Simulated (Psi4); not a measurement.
# BCl3 (boron trichloride): MP2/cc-pVQZ (density fitting, density fitting for correlation, sweep point 3)

Aim: the vertical singlet–triplet gap of BCl3 (boron trichloride) at MP2/cc-pVQZ (density fitting, density fitting for correlation, sweep point 3), from 2 runs. Input form: a Python script.

Program for the calculation: Psi4 1.11.

**What is known from experiment.**

Boron trichloride is a planar, trigonal molecule (D₃h) in which three equal B–Cl σ bonds are supplemented by π donation from chlorine into the otherwise empty boron p orbital.

The bond length from gas electron diffraction is 1.742 Å [6]. An older compiled value, 1.72 ± 0.01 Å [5], is short against the modern distance of about 1.74 Å, and the diffraction value is to be preferred. Being averaged over vibration, the latter exceeds the equilibrium distance by some thousandths of an ångström, which matters at the precision quoted.

The π system and the chlorine lone pairs appear in compiled ultraviolet photoelectron data for the gas. The first ionisation, from the in-plane lone-pair orbital 1a₂′, has an adiabatic energy of 11.64 ± 0.02 eV and a vertical energy of 11.73 ± 0.01 eV [4]. For the band assigned to 1e″, the out-of-plane lone pairs, the corresponding energies are 12.19 ± 0.04 and 12.39 ± 0.02 eV [4]; this assignment is disputed, and another study gives the band to the in-plane orbital 3e′. The π-bonding orbital 1a₂″ follows at 14.22 ± 0.02 eV adiabatic and 14.42 ± 0.01 eV vertical [4]. The vertical energies are the ones to set beside a calculation that keeps the cation at the neutral geometry; the adiabatic ones call for a relaxed cation.

The strength of the bonds is reflected in the enthalpy of formation of the gas from the elements, compiled as −96.5 kcal/mol at 298 K [1, 2]. The value of −403.76 kJ/mol in another reference work [3] is the same figure in other units, so the three entries are best counted as one.

Sources

[1] a printed reference work, on thermochemical data for barium, beryllium, bismuth, boron compounds
[2] a printed reference work, on standard thermodynamic properties of inorganic and organic compounds
[3] a printed reference work, on standard thermodynamic data of inorganic and organic substances
[4] a printed reference work, on ultraviolet photoelectron ionization energies of small molecules
[5] a printed reference work, on bond lengths and angles of inorganic molecules
[6] a printed reference work, on gas-phase structures of small inorganic molecules

This is context; the session makes no direct comparison.

## 1. The system as given

BCl3: 4 atoms, total charge 0, spin state singlet. As SMILES, `ClB(Cl)Cl`. Geometry: relaxed at PBE0-D4/def2-TZVP.

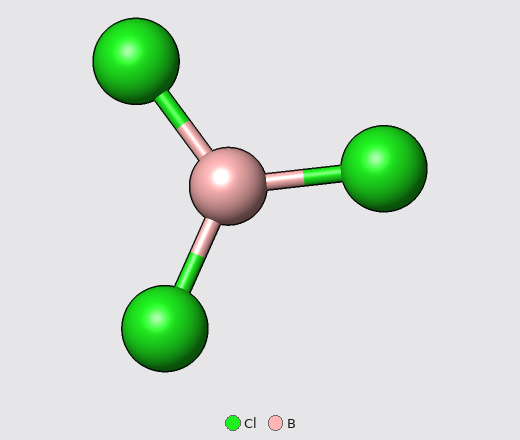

Viewed from a chosen angle; chlorine green, boron pink.

## 2. A single-point energy at MP2/cc-pVQZ (density fitting, density fitting for correlation, sweep point 3)

Input file calc.py:

```python
import psi4

psi4.set_memory(1600000000)
psi4.set_num_threads(1)
psi4.core.set_output_file('run.log', False)

molecule = psi4.geometry("""
0 1
Cl    -0.257920     0.516440     1.638340
B      0.000000     0.000000    -0.000010
Cl     0.942010    -1.423060    -0.324000
Cl    -0.684100     0.906610    -1.314320
symmetry c1
""")

psi4.set_options({
    'puream': True,
    'scf_type': 'df',
    'num_frozen_docc': 16,
})

E, wfn = psi4.energy("mp2/cc-pVQZ", molecule=molecule, return_wfn=True)
print(f'total energy {E:.8f} hartree = {E * 27.211386:.5f} eV')
```

Run with:

```sh
$ python calc.py
```

run.log:

```text
[...]
  Running in c1 symmetry.
[...]
  Nuclear repulsion =  230.173161754506793
[...]
  Multiplicity = 1
[...]
  Nalpha       = 28
  Nbeta        = 28
[...]
    Number of basis functions: 232
[...]
   @DF-RHF iter   1: -1403.35528375437571   -1.61225e-01   1.11943e-03 DIIS/ADIIS
[...]
   @DF-RHF iter  10: -1403.38819015534091   -9.54969e-12   1.16269e-09 DIIS
[...]
    Orbital Energies [Eh]
    ---------------------
    Doubly Occupied:
       1A   -104.859109     2A   -104.859106     3A   -104.859105
       4A    -10.586909     5A    -10.586906     6A    -10.586893
       7A     -8.053747     8A     -8.053743     9A     -8.053741
      10A     -8.052569    11A     -8.052565    12A     -8.052563
      13A     -8.052316    14A     -8.052313    15A     -8.052311
      16A     -7.770821    17A     -1.181967    18A     -1.120301
      19A     -1.120296    20A     -0.706341    21A     -0.612499
      22A     -0.612496    23A     -0.557133    24A     -0.493465
      25A     -0.493463    26A     -0.484079    27A     -0.484076
      28A     -0.458145
[...]
  @DF-RHF Final Energy: -1403.38819015534091
   => Energetics <=
    Nuclear Repulsion Energy =            230.1731617545067934
    One-Electron Energy =               -2397.3047447340459257
    Two-Electron Energy =                 763.7433928241981675
    Total Energy =                      -1403.3881901553409079
[...]
 Multipole Moments:
 ------------------------------------------------------------------------------------
     Multipole            Electronic (a.u.)      Nuclear  (a.u.)        Total (a.u.)
 ------------------------------------------------------------------------------------
 L = 1.  Multiply by 2.5417464519 to convert [e a0] to [Debye]
 Dipole X            :         -0.0000182           -0.0000020           -0.0000202
 Dipole Y            :          0.0000346           -0.0000020            0.0000326
 Dipole Z            :         -0.0000568            0.0000100           -0.0000468
 Magnitude           :                                                    0.0000605
[...]
```

Standard output:

```text
total energy -1404.11060683 hartree = -38207.79571 eV
```

Wall time 8.4 s (1 thread of AMD EPYC 7R43 (Zen 3), shared host); peak memory 0.56 GiB.

## 3. The triplet, same level

Input file bcl3.py:

```python
import psi4

psi4.set_memory(1600000000)
psi4.set_num_threads(1)
psi4.core.set_output_file('output.dat', False)

geom = psi4.geometry("""
0 3
Cl    -0.257920     0.516440     1.638340
B      0.000000     0.000000    -0.000010
Cl     0.942010    -1.423060    -0.324000
Cl    -0.684100     0.906610    -1.314320
units angstrom
symmetry c1
""")

options = {'reference': 'uhf', 'puream': True, 'scf_type': 'df', 'num_frozen_docc': 16, 'maxiter': 100}
psi4.set_options(options)

e_tot, wfn = psi4.energy("mp2/cc-pVQZ", molecule=geom, return_wfn=True)
print('E =', round(e_tot, 9))
```

Run with:

```sh
$ python bcl3.py
```

output.dat:

```text
[...]
  Running in c1 symmetry.
[...]
  Nuclear repulsion =  230.173161754506793
[...]
  Multiplicity = 3
[...]
  Nalpha       = 29
  Nbeta        = 27
[...]
    Number of basis functions: 232
[...]
   @DF-UHF iter   1: -1403.11526394230850    7.87945e-02   8.56826e-04 DIIS/ADIIS
[...]
   @DF-UHF iter  14: -1403.14600343134475    1.25283e-10   6.84383e-09 DIIS
[...]
   @S^2 Observed:                2.047048518E+00
[...]
    Orbital Energies [Eh]
    ---------------------
    Alpha Occupied:
       1A   -104.890011     2A   -104.890011     3A   -104.889999
       4A    -10.614728     5A    -10.614723     6A    -10.614709
       7A     -8.089417     8A     -8.089416     9A     -8.089403
      10A     -8.079747    11A     -8.079745    12A     -8.079734
      13A     -8.078191    14A     -8.078190    15A     -8.078179
      16A     -7.664856    17A     -1.201253    18A     -1.145763
      19A     -1.145753    20A     -0.727614    21A     -0.622158
      22A     -0.622157    23A     -0.592609    24A     -0.527398
      25A     -0.527396    26A     -0.515269    27A     -0.515261
      28A     -0.509602    29A     -0.234591
    Alpha Virtual:
[...]
  @DF-UHF Final Energy: -1403.14600343134475
   => Energetics <=
    Nuclear Repulsion Energy =            230.1731617545067934
    One-Electron Energy =               -2396.5133280748659672
    Two-Electron Energy =                 763.1941628890144784
    Total Energy =                      -1403.1460034313445249
  UHF NO Occupations:
  HONO-2 :   27  A 1.9934014
  HONO-1 :   28  A 1.0000000
[...]
 Multipole Moments:
 ------------------------------------------------------------------------------------
     Multipole            Electronic (a.u.)      Nuclear  (a.u.)        Total (a.u.)
 ------------------------------------------------------------------------------------
 L = 1.  Multiply by 2.5417464519 to convert [e a0] to [Debye]
 Dipole X            :          0.0000030           -0.0000020            0.0000010
 Dipole Y            :         -0.0000191           -0.0000020           -0.0000211
 Dipole Z            :         -0.0001157            0.0000100           -0.0001057
 Magnitude           :                                                    0.0001078
[...]
```

The script printed:

```text
E = -1403.880351709
```

It took 12 s on 1 thread of AMD EPYC 7R43 (Zen 3), shared host; peak memory 0.56 GiB.

## 4. What came out

Level: MP2/cc-pVQZ (density fitting, density fitting for correlation, sweep point 3), 16 core orbitals frozen.

```
                                                           quantity           value
                                              singlet: total energy  -1404.11061 Eh
                       singlet: HOMO energy (Hartree–Fock orbitals)       -12.47 eV
                       singlet: LUMO energy (Hartree–Fock orbitals)         2.12 eV
                     singlet: HOMO–LUMO gap (Hartree–Fock orbitals)        14.58 eV
              singlet: correlation energy (16 core orbitals frozen)      -722.4 mEh
                                              triplet: total energy  -1403.88035 Eh
triplet: HOMO energy (Hartree–Fock orbitals) (highest over α and β)        -6.38 eV
 triplet: LUMO energy (Hartree–Fock orbitals) (lowest over α and β)        -4.86 eV
              triplet: correlation energy (16 core orbitals frozen)      -734.3 mEh
                         triplet: ⟨S²⟩ of the reference determinant           2.047
                   vertical energy of the triplet above the singlet        6.266 eV
```

What this shows: At this shape the triplet lies 6.27 eV (605 kJ/mol) above the singlet.
